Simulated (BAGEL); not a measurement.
# One shape, several levels: doublet [BCl3]+

Wanted: a comparison of 5 runs (UHF/3-21G, ROHF/6-31G*, UHF/6-31G*, ROHF/def2-SVPD, UHF/def2-SVPD) of doublet [BCl3]+. 

Program for the calculation: BAGEL 1.2.2.

**Experimental background.**

Boron trichloride is a planar, trigonal molecule (D₃h) in which three equal B–Cl σ bonds are supplemented by π donation from chlorine into the otherwise empty boron p orbital.

The bond length from gas electron diffraction is 1.742 Å [6]. An older compiled value, 1.72 ± 0.01 Å [5], is short against the modern distance of about 1.74 Å, and the diffraction value is to be preferred. Being averaged over vibration, the latter exceeds the equilibrium distance by some thousandths of an ångström, which matters at the precision quoted.

The π system and the chlorine lone pairs appear in compiled ultraviolet photoelectron data for the gas. The first ionisation, from the in-plane lone-pair orbital 1a₂′, has an adiabatic energy of 11.64 ± 0.02 eV and a vertical energy of 11.73 ± 0.01 eV [4]. For the band assigned to 1e″, the out-of-plane lone pairs, the corresponding energies are 12.19 ± 0.04 and 12.39 ± 0.02 eV [4]; this assignment is disputed, and another study gives the band to the in-plane orbital 3e′. The π-bonding orbital 1a₂″ follows at 14.22 ± 0.02 eV adiabatic and 14.42 ± 0.01 eV vertical [4]. The vertical energies are the ones to set beside a calculation that keeps the cation at the neutral geometry; the adiabatic ones call for a relaxed cation.

The strength of the bonds is reflected in the enthalpy of formation of the gas from the elements, compiled as −96.5 kcal/mol at 298 K [1, 2]. The value of −403.76 kJ/mol in another reference work [3] is the same figure in other units, so the three entries are best counted as one.

Sources

[1] a printed reference work, on thermochemical data for barium, beryllium, bismuth, boron compounds
[2] a printed reference work, on standard thermodynamic properties of inorganic and organic compounds
[3] a printed reference work, on standard thermodynamic data of inorganic and organic substances
[4] a printed reference work, on ultraviolet photoelectron ionization energies of small molecules
[5] a printed reference work, on bond lengths and angles of inorganic molecules
[6] a printed reference work, on gas-phase structures of small inorganic molecules

This is context; the session makes no direct comparison.

## Step 1: Starting point

The species is [BCl3]+ (4 atoms), typed as a doublet with charge +1. SMILES of the parent species: `ClB(Cl)Cl`. Geometry: a GFN2-xTB relaxation, a rough one for these elements and not checked as a minimum. That shape belongs to the parent species and isn't relaxed for this state.

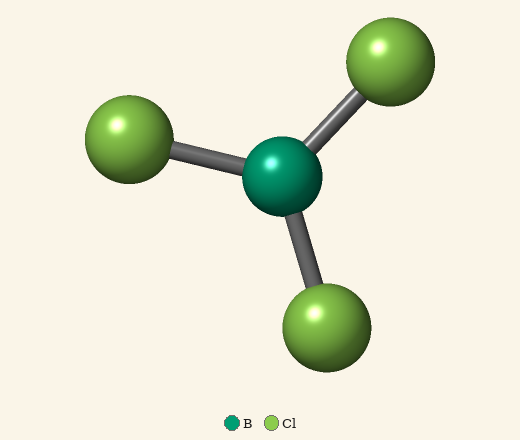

Viewed from a chosen angle; boron teal, chlorine green.

## Step 2: A single-point energy at UHF/3-21G (density fitting with qzvpp-jkfit) (run 1)

The input, input.json:

```json
{ "bagel" : [

{
  "title" : "molecule",
  "basis" : "3-21g",
  "df_basis" : "qzvpp-jkfit",
  "angstrom" : "true",
  "geometry" : [
    { "atom" : "B", "xyz" : [    0.000530,    0.000400,    0.004030 ] },
    { "atom" : "Cl", "xyz" : [    1.722160,   -0.027500,    0.011870 ] },
    { "atom" : "Cl", "xyz" : [   -0.837250,    1.505610,   -0.018540 ] },
    { "atom" : "Cl", "xyz" : [   -0.885440,   -1.478510,    0.002640 ] }
  ]
},
{ "title" : "uhf", "charge" : 1, "nopen" : 1 },
{ "title" : "print", "file" : "orbitals.molden", "orbitals" : "true" }

]}
```

Started as:

```console
$ BAGEL_NUM_THREADS=1 BAGEL input.json > input.out
```

The log of the run:

```text
* using 1 threads per process

  ===============================================================
  ===============================================================

  *** Geometry ***

  { "atom" : "B", "xyz" : [      0.001002,      0.000756,      0.007616 ] },
  { "atom" : "Cl", "xyz" : [      3.254411,     -0.051967,      0.022431 ] },
  { "atom" : "Cl", "xyz" : [     -1.582173,      2.845191,     -0.035036 ] },
  { "atom" : "Cl", "xyz" : [     -1.673239,     -2.793979,      0.004989 ] },

  Number of auxiliary basis functions:      459

  Since a DF basis is specified, we compute 2- and 3-index integrals:
    o Being stored without compression. Storage requirement is 0.008 GB

  Number of basis functions:       48
  Number of electrons      :       56

    * METHOD: MOLECULE                             0.14

  *** Open-shell HF ***

  === Nuclear Repulsion ===
   232.0686769890

      * DIIS with orbital gradients will be used.

  === UHF iteration (3-21g) ===
      0      -1395.98257786          0.02936704           0.09
      1      -1396.06108871          0.01420741           0.08
      2      -1396.07301305          0.00596936           0.09
      3      -1396.07583697          0.00054891           0.08
      4      -1396.07594651          0.00008374           0.09
      5      -1396.07595519          0.00003965           0.08
      6      -1396.07595971          0.00003657           0.09
      7      -1396.07596024          0.00003967           0.09
      8      -1396.07595542          0.00000934           0.09
      9      -1396.07595586          0.00000217           0.09
     10      -1396.07595648          0.00000126           0.09
     11      -1396.07595686          0.00000057           0.09
     12      -1396.07595688          0.00000062           0.09
     13      -1396.07595688          0.00000062           0.09
     14      -1396.07595688          0.00000061           0.09
     15      -1396.07595688          0.00000042           0.09
     16      -1396.07595688          0.00000012           0.08
     17      -1396.07595688          0.00000004           0.08
     18      -1396.07595688          0.00000003           0.08
     19      -1396.07595688          0.00000001           0.09
    * SCF iteration converged.

    * S^2 (UHF) is 0.7676

    * Permanent dipole moment:
           (   -0.006785,    -0.004541,    -0.004770) a.u.

    * METHOD: UHF                                  1.79

    * METHOD: PRINT                                0.00

  ===============================================================
```

It took 2.1 s on 1 thread of Arm Neoverse V2, shared host.

## Step 3: The energy at ROHF/6-31G(d) (density fitting with qzvpp-jkfit, spherical functions) (run 2)

The input, input.json:

```json
{ "bagel": [

{
  "title": "molecule",
  "basis": "6-31gs.json",
  "df_basis": "qzvpp-jkfit",
  "angstrom": true,
  "geometry": [
    { "atom": "B", "xyz": [    0.000530,    0.000400,    0.004030 ] },
    { "atom": "Cl", "xyz": [    1.722160,   -0.027500,    0.011870 ] },
    { "atom": "Cl", "xyz": [   -0.837250,    1.505610,   -0.018540 ] },
    { "atom": "Cl", "xyz": [   -0.885440,   -1.478510,    0.002640 ] }
  ]
},
{ "title": "rohf", "charge": 1, "nopen": 1 },
{ "title": "print", "file": "orbitals.molden", "orbitals": true }

]}
```

The basis set 6-31G* is read from a file made from the Basis Set Exchange's data (not shown).

Started as:

```console
$ BAGEL_NUM_THREADS=1 BAGEL input.json > input.out
```

The log of the run:

```text
* using 1 threads per process

  ===============================================================
  ===============================================================

  *** Geometry ***

  { "atom" : "B", "xyz" : [      0.001002,      0.000756,      0.007616 ] },
  { "atom" : "Cl", "xyz" : [      3.254411,     -0.051967,      0.022431 ] },
  { "atom" : "Cl", "xyz" : [     -1.582173,      2.845191,     -0.035036 ] },
  { "atom" : "Cl", "xyz" : [     -1.673239,     -2.793979,      0.004989 ] },

  Number of auxiliary basis functions:      459

  Since a DF basis is specified, we compute 2- and 3-index integrals:
    o Being stored without compression. Storage requirement is 0.017 GB

  Number of basis functions:       68
  Number of electrons      :       56

    * METHOD: MOLECULE                             0.19

  *** Open-shell HF ***

  === Nuclear Repulsion ===
   232.0686769890

      * DIIS with orbital gradients will be used.

  === ROHF iteration (6-31gs.json) ===
      0      -1402.74979144          0.02065696           0.13
      1      -1402.79507215          0.01091780           0.13
      2      -1402.80332186          0.00633150           0.13
      3      -1402.80705016          0.00062346           0.13
      4      -1402.80707520          0.00007513           0.13
      5      -1402.80708494          0.00003460           0.13
      6      -1402.80708635          0.00003039           0.13
      7      -1402.80708762          0.00003251           0.13
      8      -1402.80708314          0.00001103           0.13
      9      -1402.80708281          0.00000642           0.13
     10      -1402.80708272          0.00000230           0.13
     11      -1402.80708276          0.00000091           0.13
     12      -1402.80708275          0.00000073           0.13
     13      -1402.80708274          0.00000079           0.13
     14      -1402.80708274          0.00000070           0.13
     15      -1402.80708275          0.00000067           0.13
     16      -1402.80708274          0.00000060           0.13
     17      -1402.80708274          0.00000068           0.13
     18      -1402.80708274          0.00000059           0.13
     19      -1402.80708274          0.00000031           0.13
     20      -1402.80708274          0.00000017           0.13
     21      -1402.80708274          0.00000011           0.13
     22      -1402.80708274          0.00000011           0.13
     23      -1402.80708274          0.00000010           0.13
     24      -1402.80708274          0.00000011           0.13
     25      -1402.80708274          0.00000009           0.13
     26      -1402.80708274          0.00000008           0.13
     27      -1402.80708274          0.00000004           0.13
     28      -1402.80708274          0.00000003           0.13
     29      -1402.80708274          0.00000002           0.13
     30      -1402.80708274          0.00000001           0.13
     31      -1402.80708274          0.00000001           0.13
     32      -1402.80708274          0.00000001           0.13
    * SCF iteration converged.

    * S^2 (ROHF) is 0.7500

    * Permanent dipole moment:
           (   -0.008580,    -0.005721,    -0.004066) a.u.

    * METHOD: ROHF                                 4.43

    * METHOD: PRINT                                0.01

  ===============================================================
```

Run time: 4.8 s. Hardware: 1 thread of Arm Neoverse V2, shared host; peak memory 0.097 GiB.

Runs 3 to 4 aren't shown in full; the table further down has their settings and results.

## Step 4: A single-point energy at UHF/def2-SVPD (density fitting with qzvpp-jkfit) (run 5)

The input, input.json:

```json
{ "bagel" : [

{
  "title" : "molecule",
  "basis" : "def2-svpd.json",
  "df_basis" : "qzvpp-jkfit",
  "angstrom" : "true",
  "geometry" : [
    { "atom" : "B", "xyz" : [       0.000530,       0.000400,       0.004030 ] },
    { "atom" : "Cl", "xyz" : [       1.722160,      -0.027500,       0.011870 ] },
    { "atom" : "Cl", "xyz" : [      -0.837250,       1.505610,      -0.018540 ] },
    { "atom" : "Cl", "xyz" : [      -0.885440,      -1.478510,       0.002640 ] }
  ]
},

{
  "title" : "uhf",
  "charge" : 1,
  "nopen" : 1
},

{
  "title" : "print",
  "file" : "orbitals.molden",
  "orbitals" : "true"
}

]}
```

The basis set def2-SVPD is read from a file made from the Basis Set Exchange's data (not shown).

Started as:

```console
$ BAGEL_NUM_THREADS=1 BAGEL input.json > input.out
```

The log of the run:

```text
* using 1 threads per process

  ===============================================================
  ===============================================================

  *** Geometry ***

  { "atom" : "B", "xyz" : [      0.001002,      0.000756,      0.007616 ] },
  { "atom" : "Cl", "xyz" : [      3.254411,     -0.051967,      0.022431 ] },
  { "atom" : "Cl", "xyz" : [     -1.582173,      2.845191,     -0.035036 ] },
  { "atom" : "Cl", "xyz" : [     -1.673239,     -2.793979,      0.004989 ] },

  Number of auxiliary basis functions:      459

  Since a DF basis is specified, we compute 2- and 3-index integrals:
    o Being stored without compression. Storage requirement is 0.037 GB

  Number of basis functions:      101
  Number of electrons      :       56

    * METHOD: MOLECULE                             0.20

  *** Open-shell HF ***

  === Nuclear Repulsion ===
   232.0686769890

      * DIIS with orbital gradients will be used.

  === UHF iteration (def2-svpd.json) ===
      0      -1402.37996203          0.01480172           0.21
      1      -1402.43137269          0.00634772           0.21
      2      -1402.43788444          0.00360282           0.21
      3      -1402.43984053          0.00054861           0.21
      4      -1402.44006580          0.00006992           0.21
      5      -1402.44008222          0.00002578           0.21
      6      -1402.44008466          0.00002302           0.21
      7      -1402.44008534          0.00002464           0.21
      8      -1402.44008175          0.00001149           0.21
      9      -1402.44008124          0.00000375           0.21
     10      -1402.44008131          0.00000105           0.21
     11      -1402.44008135          0.00000052           0.21
     12      -1402.44008135          0.00000041           0.21
     13      -1402.44008136          0.00000044           0.21
     14      -1402.44008135          0.00000036           0.21
     15      -1402.44008135          0.00000019           0.21
     16      -1402.44008135          0.00000012           0.21
     17      -1402.44008136          0.00000008           0.21
     18      -1402.44008136          0.00000007           0.21
     19      -1402.44008136          0.00000005           0.21
     20      -1402.44008136          0.00000004           0.21
     21      -1402.44008136          0.00000004           0.21
     22      -1402.44008136          0.00000003           0.21
     23      -1402.44008136          0.00000003           0.21
     24      -1402.44008136          0.00000003           0.21
     25      -1402.44008136          0.00000003           0.21
     26      -1402.44008136          0.00000003           0.21
     27      -1402.44008136          0.00000002           0.21
     28      -1402.44008136          0.00000001           0.21
     29      -1402.44008136          0.00000001           0.21
    * SCF iteration converged.

    * S^2 (UHF) is 0.7757

    * Permanent dipole moment:
           (   -0.008078,    -0.005383,    -0.003895) a.u.

    * METHOD: UHF                                  6.55

    * METHOD: PRINT                                0.02

  ===============================================================
```

Wall time 7.2 s (1 thread of Arm Neoverse V2, shared host); peak memory 0.14 GiB.

## Step 5: The series

```csv
run,level,energy (Eh),⟨S²⟩,wall time
1,UHF/3-21G (density fitting with qzvpp-jkfit),-1396.075957,0.768,2.1 s
2,"ROHF/6-31G* (density fitting with qzvpp-jkfit, spherical functions)",-1402.807083,0.750,4.8 s
3,"UHF/6-31G* (density fitting with qzvpp-jkfit, spherical functions)",-1402.814112,0.773,3.6 s
4,ROHF/def2-SVPD (density fitting with qzvpp-jkfit),-1402.432810,0.750,5.7 s
5,UHF/def2-SVPD (density fitting with qzvpp-jkfit),-1402.440081,0.776,7.2 s
```

## Step 6: Summary of results

```
           quantity           value
run 5: total energy  -1402.44008 Eh
        run 5: ⟨S²⟩           0.776
```

What this shows: All runs together took 23 s, the longest 7.2 s.
